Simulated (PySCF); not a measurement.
# H2Se (hydrogen selenide) at CAM-B3LYP/def2-TZVPPD

Aim: the vertical electron affinity of H2Se (hydrogen selenide) at CAM-B3LYP/def2-TZVPPD, from 2 runs. Input form: a Python script.

The results are computed with PySCF 2.14.0.

4 further runs of the same task are left out: 4 set aside as unsound or not needed. Runs told in other sessions of the task aren't counted.

**What is known from experiment.**

All values here are for gaseous H₂Se and are taken from reference works.

Infrared spectroscopy gives the three fundamentals of the ground state, X ¹A₁: the symmetric stretch ν₁ at 2344.5 cm⁻¹, the bend ν₂ at 1034.2 cm⁻¹ and the antisymmetric stretch ν₃ at 2357.8 cm⁻¹ [1]. The two stretches are thus only 13.3 cm⁻¹ apart. These are observed transitions, not harmonic wavenumbers. Anharmonicity places the stretches roughly 90 cm⁻¹, and the bend roughly 20 cm⁻¹, below the harmonic values that a static calculation yields.

Infrared and microwave spectroscopy together give the ground-state rotational constants A₀ = 8.1703 cm⁻¹, B₀ = 7.7272 cm⁻¹ and C₀ = 3.9013 cm⁻¹ [1]. They are averaged over the zero-point vibration, which makes C₀ slightly smaller than the constant of the equilibrium geometry. The same techniques give a ground-state H–Se–H angle of 91° [1].

Other compiled structural data agree closely with this angle, at 91.0° [3] and 90.6° [5]. The Se–H bond length is listed as 1.46 Å [3] and as 1.47 Å [4]; the longer figure is an old one, and the usual length is 1.46 Å. The compiled angles and lengths describe the geometry well enough for a general check, but they are not a fine test of a calculated structure.

Ultraviolet absorption shows a diffuse A–X band with its maximum at 1970 Å [1], or about 6.3 eV. This is the position of greatest absorption, not the origin of the electronic transition. Rydberg series in the ultraviolet converge to a first ionisation potential of 9.881 eV [1]. Another compiled value for the first ionisation energy is 9.892 ± 0.005 eV [2], higher by 0.011 eV, or about twice the quoted uncertainty.

For the electric dipole moment, a compiled value of 0.4 D [3] is old and coarse. It is well below the usual value of about 0.63 D and is a poor reference for a calculated moment.

Sources

[1] a printed reference work, on molecular constants of electronic states of triatomic hydrides
[2] a printed reference work, on ionisation energies of gas-phase atoms and small molecules
[3] a printed reference work, on dipole moments and bond data of small molecules
[4] a printed reference work, on XH stretching frequencies of simple hydrides
[5] a printed reference work, on bond lengths and angles of gas-phase molecules

The runs below aren't set against these values.

### 1 Starting point

H2Se: 3 atoms, total charge 0, spin state singlet. As SMILES, `[SeH2]`. Geometry: a GFN2-xTB relaxation, a rough one for these elements and not checked as a minimum.

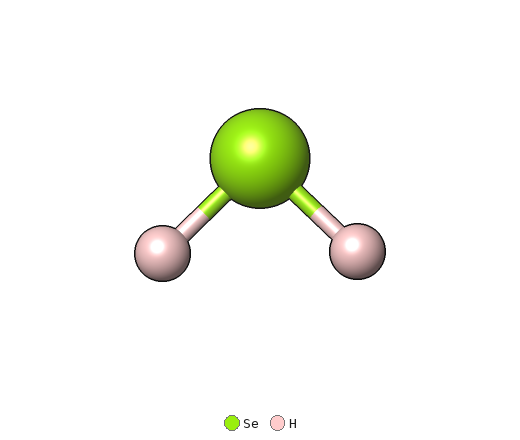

The structure, seen from a chosen angle (selenium green, hydrogen pink).

### 2 The energy at CAM-B3LYP/def2-TZVPPD

Contents of job.py:

```python
from pyscf import gto, dft

molecule = gto.M(
    atom='''
Se       0.549910      -0.269430       0.274820
H        0.044450       1.070610       0.141020
H       -0.594360      -0.801190      -0.415830
''',
    verbose=3,
    basis='def2-tzvppd',
    max_memory=1860,
    spin=0,
)

myscf = dft.RKS(molecule)
myscf.xc = 'cam-b3lyp'
myscf.conv_tol = 1e-10
myscf.grids.level = 5
myscf.kernel()
if not myscf.converged:
    myscf = myscf.newton().run(myscf.mo_coeff, myscf.mo_occ)

etot = myscf.e_tot
print(f'total energy: {etot:.8f} hartree')
```

Command:

```
OMP_NUM_THREADS=1 python job.py
```

Log:

```text
converged SCF energy = -2402.87315760621
total energy: -2402.87315761 hartree
```

It took 13 s on 1 thread of Arm Neoverse V1, shared host; peak memory 0.42 GiB.

### 3 The doublet anion at the same level

Contents of job.py:

```python
from pyscf import gto, dft

mol = gto.Mole()
mol.atom = [
    ('Se', (0.549910, -0.269430, 0.274820)),
    ('H', (0.044450, 1.070610, 0.141020)),
    ('H', (-0.594360, -0.801190, -0.415830)),
]
mol.charge = -1
mol.max_memory = 1860
mol.verbose = 3
mol.spin = 1
mol.basis = 'def2-tzvppd'
mol.build()

calc0 = dft.UKS(mol, xc='cam-b3lyp')
calc0.grids.level = 5
calc0.conv_tol = 1e-10
calc0.kernel()
if not calc0.converged:
    calc0 = calc0.newton().run(calc0.mo_coeff, calc0.mo_occ)

energy = calc0.e_tot
print('E = %.10f Eh' % energy)
```

Command:

```
OMP_NUM_THREADS=1 python job.py
```

Log:

```text
WARN: HOMO -0.00145707757140107 >= LUMO -0.00145707757140037

converged SCF energy = -2402.81999015132  <S^2> = 0.75019072  2S+1 = 2.0001907
E = -2402.8199901513 Eh
```

Run time: 35 s. Hardware: 1 thread of Arm Neoverse V1, shared host; peak memory 0.44 GiB.

### 4 Results

Level: CAM-B3LYP/def2-TZVPPD.

| quantity | value |
| --- | --- |
| singlet H2Se: total energy | -2402.87316 Eh |
| singlet H2Se: dipole moment | 0.73 D |
| singlet H2Se: HOMO energy | -8.48 eV |
| singlet H2Se: LUMO energy | 0.53 eV |
| singlet H2Se: HOMO–LUMO gap | 9.00 eV |
| doublet anion: total energy | -2402.81999 Eh |
| doublet anion: HOMO energy (highest over α and β) | 1.90 eV |
| doublet anion: LUMO energy (lowest over α and β) | 3.71 eV |
| doublet anion: ⟨S²⟩ | 0.750 |
| vertical electron affinity (to the doublet anion) | -1.447 eV |

In words: The anion lies 1.45 eV (140 kJ/mol) above the neutral: the electron isn't bound at this level, and such a value depends on the basis. Mulliken charges (doublet anion) run from -1.06 on Se1 to +0.03 on H2; in a basis this large or diffuse they mean little. The HOMO (doublet anion) lies at positive energy, 1.90 eV, from the functional's self-interaction, a short basis or an electron that isn't bound; only total energies against the neutral tell.
